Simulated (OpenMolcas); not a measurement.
# doublet PH+ at 6 levels

Wanted: a comparison of 6 runs (U-r2SCAN/6-31G*, UM06-2X/6-31G*, UPBE/6-31G*, UPBE0/6-31G*, ROMP2/6-31G*, ROCCSD(T)/6-31G*) of doublet PH+. 

The calculation is run with OpenMolcas 26.06.

1 further run of the same task is left out (set aside as unsound or not needed).

**What is known from experiment.**

The values here are for the free PH radical in the gas phase and its deuterated form PD, all taken from reference works. For the X ³Σ⁻ ground state, an equilibrium P–H bond length of 1.422 Å is tabulated [2]. Rotational analysis of the emission bands of ³¹P²H gives r₀ = 1.429 Å in the same state and 1.461 Å in the excited A ³Π state [3], so the bond lengthens by 0.032 Å on excitation. The r₀ values are effective lengths for the lowest vibrational level and include zero-point motion, which makes them longer than the equilibrium length by roughly 0.01 Å.

The rotational constants B₀, from the electronic emission spectrum, are 8.412 cm⁻¹ (X ³Σ⁻) and 8.025 cm⁻¹ (A ³Π) for ³¹P¹H, and 4.363 and 4.175 cm⁻¹ for the same two states of ³¹P²H [3]. Deuteration nearly halves B₀ because it almost doubles the reduced mass, while the drop from X to A in both isotopologues reflects the longer bond of the excited state. These constants also refer to the lowest vibrational level, and so lie slightly below the equilibrium constants.

The harmonic frequency ωₑ of the ground state is tabulated as 2380 cm⁻¹ [2], but this is an old value, and later measurements give about 2365 cm⁻¹. The electron affinity of the neutral radical is 1.03 eV [1].

Sources

[1] a printed reference work, on molecular dipole moments, polarizabilities and electron affinities
[2] a printed reference work, on ab initio calculations of small molecule properties
[3] a printed reference work, on spectroscopic constants of diatomic molecules

The runs below aren't set against these values.

## 1. The system as given

The species is PH+ (2 atoms), meant as a doublet with charge +1. As SMILES of the parent species, `[PH]`. Geometry: relaxed at GFN2-xTB. That shape belongs to the parent species and isn't relaxed for this state.

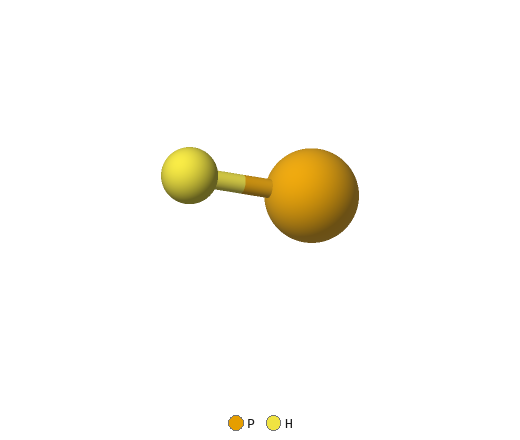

Viewed from a chosen angle; phosphorus amber, hydrogen yellow.

## 2. The energy at U-r2SCAN/6-31G(d) (spherical functions) (run 1)

Contents of struct.xyz:

```xyz
2

P      0.000000     0.000000     0.000000
H      0.000000     0.000000     1.399070
```

Contents of mol.input:

```
* HP Kohn-Sham DFT
>>> EXPORT MOLCAS_PRINT=2

&GATEWAY
  BasLib=$CurrDir
  Coord=struct.xyz
  Basis=6-31Gs
  Group=NoSym

&SEWARD
  GridInput
  Grid=UltraFine
  End of Grid

&SCF
  UHF
  Charge=1
  Spin=2
  KSDFT=2
  1.0 MGGA_X_R2SCAN
  1.0 MGGA_C_R2SCAN
  Thresholds=1e-10 1e-07 1e-07 1e-05
  PrOrbitals=1 1
```

The basis set 6-31G* is read from a file made from the Basis Set Exchange's data (not shown).

Launch:

```console
$ export MOLCAS_MEM=1860
$ pymolcas mol.input > mol.log
```

What it wrote:

```text
--- Start Module: gateway ---
[...]
--- Stop Module: gateway /rc=_RC_ALL_IS_WELL_ ---
--- Start Module: seward ---
[...]
      Basis functions           20
--- Stop Module: seward /rc=_RC_ALL_IS_WELL_ ---
--- Start Module: scf ---
[...]
       Convergence after  49 Iterations
[...]
::    Total KS-DFT energy                            -341.4447079281
[...]
      Total spin, S                                     0.5029282408
[...]
      Total electronic charge=   15.000000
      Total            charge=    1.000000
[...]
      Dipole Moment (debye):
      Origin of the operator (angstrom)=    0.0000    0.0000    0.0441
                   X= -2.2958E-11               Y= -1.5735E-11               Z=  1.0371E+00           Total=  1.0371E+00
      Center of Charge (angstrom)
[...]
--- Stop Module: scf /rc=_RC_ALL_IS_WELL_ ---
[...]
```

It took 14 s on 1 thread of AMD EPYC 9R14 (Zen 4), shared host; peak memory 0.37 GiB.

## 3. The energy at UM06-2X/6-31G(d) (spherical functions) (run 2)

struct.xyz is that of step 2.

Contents of mol.input:

```
>>> EXPORT MOLCAS_PRINT=2

&GATEWAY
  BasLib
  $CurrDir
  Coord
  struct.xyz
  Basis
  6-31Gs
  Group
  NoSym

&SEWARD
  GridInput
  Grid=UltraFine
  End of Grid

&SCF
  UHF
  Charge
  1
  Spin
  2
  KSDFT
  M062X
  Thresholds
  1e-10 1e-07 1e-07 1e-05
  PrOrbitals
  1 1
```

The basis set 6-31G* is read from a file made from the Basis Set Exchange's data (not shown).

Launch:

```console
$ export MOLCAS_MEM=1860
$ pymolcas mol.input > mol.log
```

What it wrote:

```text
--- Start Module: gateway ---
[...]
--- Stop Module: gateway /rc=_RC_ALL_IS_WELL_ ---
--- Start Module: seward ---
[...]
      Basis functions           20
--- Stop Module: seward /rc=_RC_ALL_IS_WELL_ ---
--- Start Module: scf ---
[...]
       Convergence after  41 Iterations
[...]
::    Total KS-DFT energy                            -341.4542470910
[...]
      Total spin, S                                     0.5015182690
[...]
      Total electronic charge=   15.000000
      Total            charge=    1.000000
[...]
      Dipole Moment (debye):
      Origin of the operator (angstrom)=    0.0000    0.0000    0.0441
                   X=  1.5631E-11               Y=  7.7816E-12               Z=  1.0086E+00           Total=  1.0086E+00
      Center of Charge (angstrom)
[...]
--- Stop Module: scf /rc=_RC_ALL_IS_WELL_ ---
[...]
```

Wall time 11 s (1 thread of AMD EPYC 9R14 (Zen 4), shared host); peak memory 0.37 GiB.

## 4. The energy at UPBE/6-31G(d) (spherical functions) (run 3)

struct.xyz is that of step 3.

Contents of mol.input:

```
&GATEWAY
BASLIB=$CurrDir
COORD=struct.xyz
BASIS=6-31Gs
GROUP=NoSym
&SEWARD
GRIDINPUT
Grid=UltraFine
End of Grid
&SCF
UHF
CHARGE=1
SPIN=2
KSDFT=PBE
THRESHOLDS=1e-10 1e-07 1e-07 1e-05
PRORBITALS=1 1
```

The basis set 6-31G* is read from a file made from the Basis Set Exchange's data (not shown).

Launch:

```console
$ export MOLCAS_MEM=1860
$ pymolcas mol.input > mol.log
```

What it wrote:

```text
--- Start Module: gateway ---
[...]
--- Stop Module: gateway /rc=_RC_ALL_IS_WELL_ ---
--- Start Module: seward ---
[...]
      Basis functions           20
--- Stop Module: seward /rc=_RC_ALL_IS_WELL_ ---
--- Start Module: scf ---
[...]
       Convergence after 316 Iterations
[...]
::    Total KS-DFT energy                            -341.3138782519
[...]
      Total spin, S                                     0.5014913643
[...]
      Total electronic charge=   15.000000
      Total            charge=    1.000000
[...]
      Dipole Moment (debye):
      Origin of the operator (angstrom)=    0.0000    0.0000    0.0441
                   X=  8.7133E-09               Y=  1.3400E-08               Z=  1.0127E+00           Total=  1.0127E+00
      Center of Charge (angstrom)
[...]
--- Stop Module: scf /rc=_RC_ALL_IS_WELL_ ---
[...]
```

Run time: 55 s. Hardware: 1 thread of AMD EPYC 9R14 (Zen 4), shared host; peak memory 0.37 GiB.

Runs 4 to 5 aren't shown in full; the table further down has their settings and results.

## 5. The energy at ROCCSD(T)/6-31G(d) (spherical functions) (run 6)

struct.xyz is that of step 4.

Contents of mol.inp:

```
>>> EXPORT MOLCAS_PRINT=2

&GATEWAY
  BasLib=$CurrDir
  Coord=struct.xyz
  Basis=6-31Gs
  Group=NoSym

&SEWARD

&SCF
  UHF
  Charge=1
  Spin=2
  Thresholds=1e-10 1e-07 1e-07 1e-05
  PrOrbitals=1 1

&RASSCF
  FileOrb=$Project.UnaOrb
  Spin=2
  Nactel=1 0 0
  Inactive=7
  Ras2=1
  OutOrbitals=Canonical
  OrbListing=Nothing

&MOTRA
  JobIph
  Frozen=5

&CCSDT
  CCT
  Triples=3
  Iterations=80
  Accuracy=1e-08
  Extrapolation=5 4
```

The basis set 6-31G* is read from a file made from the Basis Set Exchange's data (not shown).

Launch:

```console
$ export MOLCAS_MEM=1860
$ pymolcas mol.inp > mol.log
```

What it wrote:

```text
--- Start Module: gateway ---
[...]
--- Stop Module: gateway /rc=_RC_ALL_IS_WELL_ ---
[...]
      Basis functions           20
[...]
       Convergence after  22 Iterations
[...]
::    Total SCF energy                               -340.9078154795
[...]
      Total spin, S                                     0.5052560823
[...]
      Number of active orbitals                  1
[...]
      Spin quantum number                      0.5
[...]
      Active orbitals                            1
[...]
      Number of CSFs                             1
[...]
      Number of root(s) required                 1
[...]
      Convergence after  6 iterations
[...]
      printout of CI-coefficients larger than  0.05 for root  1
      energy=    -340.903487
      conf/sym  1     Coeff  Weight
             1  u   1.00000 1.00000
      Natural orbitals and occupation numbers for root  1
      sym 1:   1.000000
      ************************************************************************************************************************
      *                                                    Final results                                                     *
[...]
::    RASSCF root number  1 Total energy:   -340.90348657
[...]
      Total electronic charge=   15.000000
      Total            charge=    1.000000
[...]
      Dipole Moment (debye):
      Origin of the operator (angstrom)=    0.0000    0.0000    0.0441
                   X= -5.3628E-13               Y= -6.0873E-13               Z=  1.0470E+00           Total=  1.0470E+00
      Center of Charge (angstrom)
[...]
--- Start Module: motra ---
[...]
--- Start Module: ccsdt ---
[...]
      Convergence after                    13  Iterations
      Total energy (diff) :    -340.99263629       0.00000001
[...]
 METHOD                       : CCSD+T(CCSD)+<T3(1)WT1>+<T3(1)UT2> = CCSD(T)
[...]
       CCSD     =      -340.9926362904151
[...]
```

Run time: 3.6 s. Hardware: 1 thread of AMD EPYC 9R14 (Zen 4), shared host; peak memory 0.37 GiB.

## 6. All runs side by side

| run | level | integration grid | frozen core orbitals | energy (Eh) | HOMO energy (eV) | LUMO energy (eV) | ⟨S²⟩ | wall time |
| --- | --- | --- | --- | --- | --- | --- | --- | --- |
| 1 | U-r2SCAN/6-31G* (spherical functions) | UltraFine | – | -341.444708 | -15.04 | -14.08 | 0.756 | 14 s |
| 2 | UM06-2X/6-31G* (spherical functions) | UltraFine | – | -341.454247 | -16.79 | -11.93 | 0.753 | 11 s |
| 3 | UPBE/6-31G* (spherical functions) | UltraFine | – | -341.313878 | -14.62 | -14.34 | 0.753 | 55 s |
| 4 | UPBE0/6-31G* (spherical functions) | UltraFine | – | -341.346127 | -15.95 | -13.15 | 0.754 | 5.4 s |
| 5 | ROMP2/6-31G* (spherical functions) | – | 5 | -340.971822 | – | – | – | 3.3 s |
| 6 | ROCCSD(T)/6-31G* (spherical functions) | – | 5 | -340.994168 | – | – | – | 3.6 s |

## 7. Outcome

| quantity | value |
| --- | --- |
| run 6: total energy | -340.99417 Eh |
| run 6: (T) correction | -1.53 mEh |

In words: Totals of different functionals can't be ranked against each other. All runs together took 92 s, the longest 55 s.
